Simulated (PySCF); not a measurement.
# RbCl (SMILES [Cl][Rb]): M06-L/def2-TZVPP (core potential)

What is the vertical ionisation energy of RbCl at M06-L/def2-TZVPP (core potential)? 

The results are computed with PySCF 2.14.0.

8 further runs of the same task are left out: 2 that didn't finish, 6 set aside as unsound or not needed.

**What is known from experiment.**

These values come from reference works and describe the diatomic molecule in the gas phase. Microwave spectroscopy gives an equilibrium bond length $r_e = 2.7869\ \mathrm{\AA}$ [6]; a second compilation has the rounded figure $2.79\ \mathrm{\AA}$ [5]. The dipole moment is $10.48\ \mathrm{D}$ [5], against roughly $13\ \mathrm{D}$ for two unit point charges at this distance, the difference reflecting the mutual polarization of the ions. The electron affinity of the molecule is $0.544 \pm 0.01\ \mathrm{eV}$ [1].

For the $^{35}\mathrm{Cl}$ nucleus the quadrupole coupling is $0.774\ \mathrm{MHz}$ in magnitude [7], also compiled as $eqQ = 0.77\ \mathrm{MHz}$ [8]. This is tiny beside the coupling in a free chlorine atom, as befits a nearly closed-shell chloride ion.

The dissociation energy $D_e$ to the separated ions $\mathrm{Rb^+}$ and $\mathrm{Cl^-}$ is $4.917\ \mathrm{eV}$ [2]. Atomization to neutral Rb and Cl takes $100.5\ \mathrm{kcal/mol}$ [3], or about $4.4\ \mathrm{eV}$. The ionic limit lies higher by the ionization energy of Rb less the electron affinity of Cl, roughly $0.6\ \mathrm{eV}$, so the two energies are consistent. Both $r_e$ and $D_e$ refer to the minimum of the potential curve and can be compared with a static calculation without vibrational correction.

More doubtful is a bond dissociation energy of $444\ \mathrm{kJ/mol}$ [4], an older compiled value that lies above the usual figure of about $428\ \mathrm{kJ/mol}$.

Sources

[1] a printed reference work, on electron affinities of molecules and radicals
[2] a printed reference work, on ionic bond model for alkali halide molecules
[3] a printed reference work, on bond energies and atomization of binary compounds
[4] a printed reference work, on melting points, boiling points and bond dissociation energies
[5] a printed reference work, on dipole moments and bond data of small molecules
[6] a printed reference work, on gas-phase molecular structures of inorganic molecules
[7] a printed reference work, on nuclear quadrupole coupling in diatomic halides
[8] a printed reference work, on nuclear quadrupole coupling constants in molecules

The runs below aren't set against these values.

## (1) The system as given

The species is RbCl (2 atoms), meant as a singlet with charge 0. As SMILES, `[Cl][Rb]`. The coordinates come from a PBE0-D4/def2-TZVP relaxation.

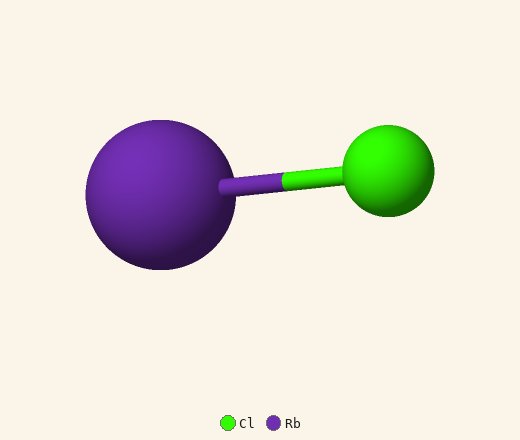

Viewed from a chosen angle; chlorine green, rubidium purple.

## (2) A single-point energy at M06-L/def2-TZVPP (core potential)

Contents of input.py:

```python
from pyscf import gto, dft

mol = gto.M(
    atom=[
    ('Cl', (0.000000, 0.000000, -0.064480)),
    ('Rb', (-0.000000, -0.000000, 2.779300)),
],
    ecp={'Rb': 'def2-svp'},
    basis='def2-tzvpp',
    max_memory=1860,
    verbose=3,
)

calc0 = dft.RKS(mol)
calc0.xc = 'm06-l'
calc0.grids.level = 5
calc0.conv_tol = 1e-10
calc0.kernel()
if not calc0.converged:
    calc0 = calc0.newton().run(calc0.mo_coeff, calc0.mo_occ)

energy = calc0.e_tot
print('E(%s) = %.9f' % ('M06-L', energy))
```

Launch:

```
$ OMP_NUM_THREADS=1 python input.py
```

What it wrote:

```text
converged SCF energy = -484.385148196848
E(M06-L) = -484.385148197
```

Wall time 11 s (1 thread of Arm Neoverse V1, shared host); peak memory 0.42 GiB.

## (3) The doublet cation at the same level

Contents of run.py:

```python
from pyscf import gto, dft

system = gto.Mole()
system.atom = [
    ('Cl', (0.000000, 0.000000, -0.064480)),
    ('Rb', (-0.000000, -0.000000, 2.779300)),
]
system.spin = 1
system.verbose = 3
system.max_memory = 1860
system.charge = 1
system.basis = 'def2-tzvpp'
system.ecp = {'Rb': 'def2-svp'}
system.build()

ks = dft.UKS(system, xc='m06-l')
ks.grids.level = 5
ks.conv_tol = 1e-10
ks.kernel()
if not ks.converged:
    ks = ks.newton().run(ks.mo_coeff, ks.mo_occ)

etot = ks.e_tot
print('E(%s) = %.9f' % ('M06-L', etot))
```

Launch:

```
$ OMP_NUM_THREADS=1 python run.py
```

What it wrote:

```text
WARN: HOMO -0.44652775092282 >= LUMO -0.446527750922839

converged SCF energy = -484.071620175861  <S^2> = 0.75445607  2S+1 = 2.0044511
E(M06-L) = -484.071620176
```

Wall time 54 s (1 thread of Arm Neoverse V1, shared host); peak memory 0.43 GiB.

## (4) What came out

Level: M06-L/def2-TZVPP (core potential).

| quantity | value |
| --- | --- |
| singlet RbCl: total energy | -484.38515 Eh |
| singlet RbCl: dipole moment | 11.06 D |
| singlet RbCl: HOMO energy | -4.69 eV |
| singlet RbCl: LUMO energy | -1.47 eV |
| singlet RbCl: HOMO–LUMO gap | 3.22 eV |
| doublet cation: total energy | -484.07162 Eh |
| doublet cation: HOMO energy (highest over α and β) | -13.13 eV |
| doublet cation: LUMO energy (lowest over α and β) | -12.28 eV |
| doublet cation: ⟨S²⟩ | 0.754 |
| vertical ionisation energy (to the doublet cation) | 8.532 eV |

**Reading.** The vertical ionisation energy comes to 8.53 eV (197 kcal/mol). −ε(HOMO) before ionisation, 4.69 eV, is 3.84 eV below this ionisation energy.
